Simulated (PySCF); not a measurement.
# AlO (oxoaluminum): U-r2SCAN/def2-TZVPPD

Aim: the vertical ionisation energy of AlO (oxoaluminum) at U-r2SCAN/def2-TZVPPD, from 2 runs. The job is set up through a Python script.

The calculation is run with PySCF 2.14.0.

2 further runs of the same task are left out: 2 set aside as unsound or not needed.

**Experimental background.**

Q: How long is the bond?
A: A compiled value for the doublet Σ ground state is 1.6176 Å [4].

Q: What is known of its rotation and vibration?
A: For ²⁷Al¹⁶O in its ²Σ⁺ ground state, the compiled equilibrium rotational constant B_e is 0.6413856 cm⁻¹ [5]. The harmonic wavenumber ω_e is given as 979.49 cm⁻¹ [5] and 979.2 cm⁻¹ [1]. Both are harmonic constants, to be set beside a harmonic calculation; anharmonicity puts the observed fundamental lower by roughly 14 cm⁻¹.

Q: How strong is the bond?
A: Compiled spectroscopic data give D₀ = 4.23 × 10⁴ cm⁻¹, counted from the ground vibrational state [1]; this is about 5.2 eV. Two older compiled values lie on either side, at 106 kcal/mol (about 4.6 eV) [2] and 5.98 eV [3]. The first is preferred, since later determinations fall near 5.3 eV and the older two miss them widely.

Q: What separates D₀ from a calculated well depth?
A: Zero-point energy makes the well depth larger than D₀ by about 0.06 eV. A calculation without spin-orbit coupling adds roughly 0.02 eV more, because it misses the lowering of the separated atoms.

Q: What is the enthalpy of formation?
A: Compiled values for the gas are 91.2 kJ/mol [6] and 83.68 kJ/mol [7]. Both are old, and later evaluations are lower, near 67 kJ/mol.

Sources

[1] a printed reference work, on spectroscopic constants of ground-state diatomic molecules
[2] a printed reference work, on flame atomization and dissociation of metal compounds
[3] a printed reference work, on flame emission and atomic absorption spectrometry
[4] a printed reference work, on bond properties of heteronuclear diatomic molecules
[5] a printed reference work, on spectroscopic constants of diatomic molecules
[6] a printed reference work, on standard thermodynamic properties of inorganic substances
[7] a printed reference work, on thermochemical data of aluminium and boron compounds

The runs below aren't set against these values.

**1. The system as given**

AlO has 2 atoms, charge 0, and is taken as a doublet. As SMILES, `[O]=[Al]`. Geometry: relaxed at PBE0-D4/def2-TZVP.

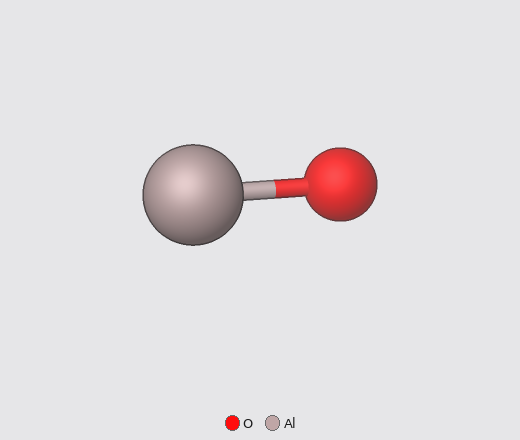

Viewed from a chosen angle; oxygen red, aluminium light grey.

**2. A single-point energy at U-r2SCAN/def2-TZVPPD**

Input file mol.xyz:

```xyz
2
AlO
O      0.000000     0.000000    -0.024920
Al     0.000000     0.000000     1.594970
```

Input file job.py:

```python
from pyscf import gto, dft

mol = gto.Mole()
mol.atom = 'mol.xyz'
mol.max_memory = 1860
mol.spin = 1
mol.verbose = 3
mol.basis = 'def2-tzvppd'
mol.build()

mf = dft.UKS(mol, xc='r2scan')
mf.grids.level = 5
mf.conv_tol = 1e-10
mf.kernel()
if not mf.converged:
    mf = mf.newton().run(mf.mo_coeff, mf.mo_occ)

e_tot = mf.e_tot
print('Final energy', e_tot)
```

On the command line:

```
$ OMP_NUM_THREADS=1 python job.py
```

The log of the run:

```text
WARN: HOMO -0.04176430532533 >= LUMO -0.0506553339855963

converged SCF energy = -317.590145914255  <S^2> = 0.76128609  2S+1 = 2.0112544
Final energy -317.59014591425534
```

Run time: 26 s. Hardware: 1 thread of Arm Neoverse V2, shared host; peak memory 0.46 GiB.

**3. The singlet cation**

Input file run.py:

```python
from pyscf import gto, dft

molecule = gto.Mole()
molecule.atom = 'O 0.000000 -0.000000 -0.024920; Al -0.000000 0.000000 1.594970'
molecule.charge = 1
molecule.basis = 'def2-tzvppd'
molecule.max_memory = 1860
molecule.verbose = 3
molecule.build()

calc0 = dft.RKS(molecule, xc='r2scan')
calc0.conv_tol = 1e-10
calc0.grids.level = 5
calc0.kernel()
if not calc0.converged:
    calc0 = calc0.newton().run(calc0.mo_coeff, calc0.mo_occ)

e_tot = calc0.e_tot
print(f'total energy: {e_tot:.8f} hartree')
```

On the command line:

```
$ OMP_NUM_THREADS=1 python run.py
```

The log of the run:

```text
converged SCF energy = -317.210510348387
total energy: -317.21051035 hartree
```

Run time: 11 s. Hardware: 1 thread of Arm Neoverse V2, shared host; peak memory 0.45 GiB.

**4. Summary of results**

Level: U-r2SCAN/def2-TZVPPD.

| quantity | value |
| --- | --- |
| doublet AlO: total energy | -317.59015 Eh |
| doublet AlO: dipole moment | 4.35 D |
| doublet AlO: HOMO energy (highest over α and β) | -6.73 eV |
| doublet AlO: LUMO energy (lowest over α and β) | -4.95 eV |
| doublet AlO: ⟨S²⟩ | 0.761 |
| singlet cation: total energy | -317.21051 Eh |
| singlet cation: HOMO energy | -14.22 eV |
| singlet cation: LUMO energy | -13.54 eV |
| singlet cation: HOMO–LUMO gap | 0.69 eV |
| vertical ionisation energy (to the singlet cation) | 10.330 eV |

What this shows: Removing an electron at fixed nuclei costs 10.33 eV (238 kcal/mol). Only the singlet of the ionised species was computed; a triplet could lie lower.
